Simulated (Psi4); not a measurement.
# SiH (SMILES [SiH]): UM06-L/def2-TZVPPD

Aim: the vertical doublet–quartet gap of SiH at UM06-L/def2-TZVPPD, from 2 runs. 

The results are computed with Psi4 1.11.

7 further runs of the same task are left out: 7 that didn't finish.

**What is known from experiment.**

Silylidyne, SiH: measured properties of the free radical

All values refer to the gas-phase diatomic molecule and, apart from the plasma measurement, describe its ground state. All are taken from reference works.

Electronic spectroscopy gives the rotational constant of the X ²Π state, B_e = 7.500 cm⁻¹ [5]. For ²⁸SiH this constant corresponds to the compiled bond lengths, which are 1.520 Å [2] and 1.521 Å [3].

For the vibration, molecular spectroscopy gives a harmonic wavenumber ω_e of 2045 cm⁻¹ for ²⁸SiH [4], while another compilation has 2041.8 cm⁻¹ [2]. Both are harmonic constants, so they compare directly with a calculated harmonic frequency and not with an anharmonic fundamental.

Laser-induced fluorescence detects the radical in silane or disilane plasmas, where it is excited from X ²Π to A ²Δ at 413 nm [6]. This corresponds to a photon energy of about 3.0 eV.

The compiled dissociation energy D₀ is 3.06 eV [4]. It is counted from the lowest vibrational level, so a well depth calculated without zero-point energy should be larger by roughly 0.13 eV, which far exceeds the last digit quoted.

Compiled thermochemical data give an enthalpy of formation from the elements of 376.6 ± 8.4 kJ/mol at 298 K [1]. That uncertainty, nearly 0.1 eV, limits how closely the value can test a calculated energy.

Sources

[1] a printed reference work, on enthalpies of formation of free radicals
[2] a printed reference work, on ab initio calculations of small molecule properties
[3] a printed reference work, on bond force constants and lengths of diatomic molecules
[4] a printed reference work, on spectroscopic constants of diatomic molecules
[5] a printed reference work, on spectroscopic constants of diatomic molecules
[6] a printed reference work, on laser-induced fluorescence detection of plasma species

This is context; the session makes no direct comparison.

### Step 1. The system as given

SiH: 2 atoms, total charge 0, spin state doublet. As SMILES, `[SiH]`. The shape is that of a PBE0-D4/def2-TZVP optimisation.

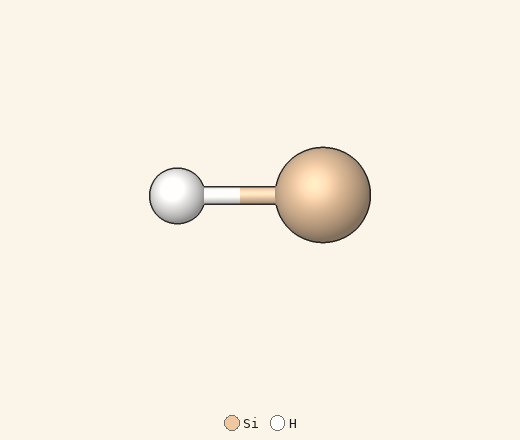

The structure, seen from a chosen angle (silicon light orange, hydrogen white).

### Step 2. Energy and gradient at UM06-L/def2-TZVPPD

The input, hsi_ase.py:

```python
import numpy as np
from ase.calculators.psi4 import Psi4
from ase import Atoms

mol = Atoms(['Si', 'H'], positions=[
    [0.000000, 0.000000, -0.007580],
    [0.000000, 0.000000, 1.524140],
])
calc = Psi4(atoms=mol, method='m06-l', basis='def2-TZVPPD', memory='1600MB', num_threads=1, charge=0, multiplicity=2, label='calc', reference='uks')
calc.psi4.set_options({'puream': True, 'e_convergence': 1e-09, 'd_convergence': 1e-08, 'scf_type': 'pk', 'dft_radial_points': 99, 'dft_spherical_points': 590, 'maxiter': 100})
mol.calc = calc

forces = mol.get_forces()
print(f'energy: {mol.get_potential_energy():.6f} eV')
print('forces / eV A^-1')
print(np.round(forces, 5))
```

Launch:

```console
$ python hsi_ase.py
```

calc.dat:

```text
[...]
  Running in c1 symmetry.
[...]
  Nuclear repulsion =    4.836707067466639
[...]
  Multiplicity = 2
[...]
  Nalpha       = 8
  Nbeta        = 7
[...]
    Number of basis functions: 65
[...]
   @UKS iter   1:  -289.95126498481397   -3.25973e-01   4.33387e-03 DIIS/ADIIS
[...]
   @UKS iter  12:  -289.97819713568680   -1.30740e-12   7.19741e-09 DIIS
[...]
   @S^2 Observed:                7.557911061E-01
[...]
    Orbital Energies [Eh]
    ---------------------
    Alpha Occupied:
       1A    -65.853110     2A     -5.264068     3A     -3.581430
       4A     -3.573513     5A     -3.568211     6A     -0.458116
       7A     -0.256692     8A     -0.164064
    Alpha Virtual:
       9A     -0.137204    10A      0.025725    11A      0.042014
      12A      0.091652    13A      0.092077    14A      0.093550
      15A      0.093713    16A      0.121604    17A      0.169356
      18A      0.200076    19A      0.209656    20A      0.237121
      21A      0.239438    22A      0.290714    23A      0.301072
      24A      0.311994    25A      0.342071    26A      0.345513
[...]
  @UKS Final Energy:  -289.97819713568680
   => Energetics <=
    Nuclear Repulsion Energy =              4.8367070674666390
    One-Electron Energy =                -411.0328891054304563
    Two-Electron Energy =                 137.4086551257216513
    DFT Exchange-Correlation Energy =     -21.1906702234446698
    Empirical Dispersion Energy =           0.0000000000000000
    VV10 Nonlocal Energy =                  0.0000000000000000
    Total Energy =                       -289.9781971356867984
[...]
 Multipole Moments:
 ------------------------------------------------------------------------------------
     Multipole            Electronic (a.u.)      Nuclear  (a.u.)        Total (a.u.)
 ------------------------------------------------------------------------------------
 L = 1.  Multiply by 2.5417464519 to convert [e a0] to [Debye]
 Dipole X            :          0.0000000            0.0000000            0.0000000
 Dipole Y            :         -0.0000000            0.0000000           -0.0000000
 Dipole Z            :         -1.3269492            1.3848507            0.0579015
 Magnitude           :                                                    0.0579015
[...]
  -Total Gradient:
     Atom            X                  Y                   Z
    ------   -----------------  -----------------  -----------------
       1        0.000000000051    -0.000000000002    -0.003443653933
       2       -0.000000000050     0.000000000002     0.003488025470
[...]
```

Standard output:

```text
energy: -7890.708661 eV
forces / eV A^-1
[[-0.       0.       0.17708]
 [ 0.      -0.      -0.17936]]
```

Wall time 17 s (1 thread of Intel Xeon Platinum 8488C (Sapphire Rapids), shared host); peak memory 0.76 GiB.

### Step 3. The quartet, same level

The input, hsi.xyz:

```xyz
2
HSi
Si     0.000000     0.000000    -0.007580
H      0.000000     0.000000     1.524140
```

The input, run.py:

```python
import psi4

psi4.set_memory(1600000000)
psi4.set_num_threads(1)
psi4.core.set_output_file('psi4.out', False)

with open('hsi.xyz') as f:
    atoms = ''.join(f.readlines()[2:])
molecule = psi4.geometry('0 4\n' + atoms + 'symmetry c1')

psi4.set_options({
    'basis': 'def2-TZVPPD',
    'reference': 'uks',
    'puream': True,
    'e_convergence': 1e-09,
    'd_convergence': 1e-08,
    'scf_type': 'pk',
    'dft_radial_points': 99,
    'dft_spherical_points': 590,
    'maxiter': 100,
})

energy_value = psi4.gradient("m06-l")
print('gradient / Eh bohr^-1')
print(energy_value.np.round(6))
```

Launch:

```console
$ python run.py
```

psi4.out:

```text
[...]
  Running in c1 symmetry.
[...]
  Nuclear repulsion =    4.836707067466639
[...]
  Multiplicity = 4
[...]
  Nalpha       = 9
  Nbeta        = 6
[...]
    Number of basis functions: 65
[...]
   @UKS iter   1:  -289.88720608313673   -2.61914e-01   4.62456e-03 DIIS/ADIIS
[...]
   @UKS iter  12:  -289.91584134623258   -1.81899e-12   4.68357e-09 DIIS
[...]
   @S^2 Observed:                3.753756044E+00
[...]
    Orbital Energies [Eh]
    ---------------------
    Alpha Occupied:
       1A    -65.855154     2A     -5.267326     3A     -3.579078
       4A     -3.578928     5A     -3.578928     6A     -0.495761
       7A     -0.311870     8A     -0.181138     9A     -0.181138
    Alpha Virtual:
      10A     -0.006858    11A      0.035997    12A      0.081206
      13A      0.081206    14A      0.086605    15A      0.086605
      16A      0.107576    17A      0.144726    18A      0.198970
      19A      0.198970    20A      0.225344    21A      0.225344
      22A      0.285500    23A      0.285500    24A      0.288827
      25A      0.325356    26A      0.325356    27A      0.352545
[...]
  @UKS Final Energy:  -289.91584134623258
   => Energetics <=
    Nuclear Repulsion Energy =              4.8367070674666390
    One-Electron Energy =                -410.8812752110268320
    Two-Electron Energy =                 137.3353934253221382
    DFT Exchange-Correlation Energy =     -21.2066666279945437
    Empirical Dispersion Energy =           0.0000000000000000
    VV10 Nonlocal Energy =                  0.0000000000000000
    Total Energy =                       -289.9158413462325825
[...]
 Multipole Moments:
 ------------------------------------------------------------------------------------
     Multipole            Electronic (a.u.)      Nuclear  (a.u.)        Total (a.u.)
 ------------------------------------------------------------------------------------
 L = 1.  Multiply by 2.5417464519 to convert [e a0] to [Debye]
 Dipole X            :          0.0000000            0.0000000            0.0000000
 Dipole Y            :         -0.0000000            0.0000000           -0.0000000
 Dipole Z            :         -1.3804935            1.3848507            0.0043572
 Magnitude           :                                                    0.0043572
[...]
  -Total Gradient:
     Atom            X                  Y                   Z
    ------   -----------------  -----------------  -----------------
       1        0.000000000005    -0.000000000000    -0.012877509222
       2       -0.000000000006     0.000000000001     0.012913338367
[...]
```

Standard output:

```text
gradient / Eh bohr^-1
[[ 0.       -0.       -0.012878]
 [-0.        0.        0.012913]]
```

Wall time 15 s (1 thread of Intel Xeon Platinum 8488C (Sapphire Rapids), shared host); peak memory 0.74 GiB.

### Step 4. Results

At UM06-L/def2-TZVPPD:

| quantity | value |
| --- | --- |
| doublet: total energy | -289.97820 Eh |
| doublet: dipole moment | 0.15 D |
| doublet: HOMO energy (highest over α and β) | -4.46 eV |
| doublet: LUMO energy (lowest over α and β) | -3.73 eV |
| doublet: ⟨S²⟩ | 0.756 |
| doublet: largest force on an atom | 0.179 eV/Å |
| quartet: total energy | -289.91584 Eh |
| quartet: dipole moment | 0.01 D |
| quartet: HOMO energy (highest over α and β) | -4.93 eV |
| quartet: ⟨S²⟩ | 3.754 |
| quartet: largest force on an atom | 0.664 eV/Å |
| vertical energy of the quartet above the doublet | 1.697 eV |

At this shape the quartet lies 1.70 eV (39 kcal/mol) above the doublet.
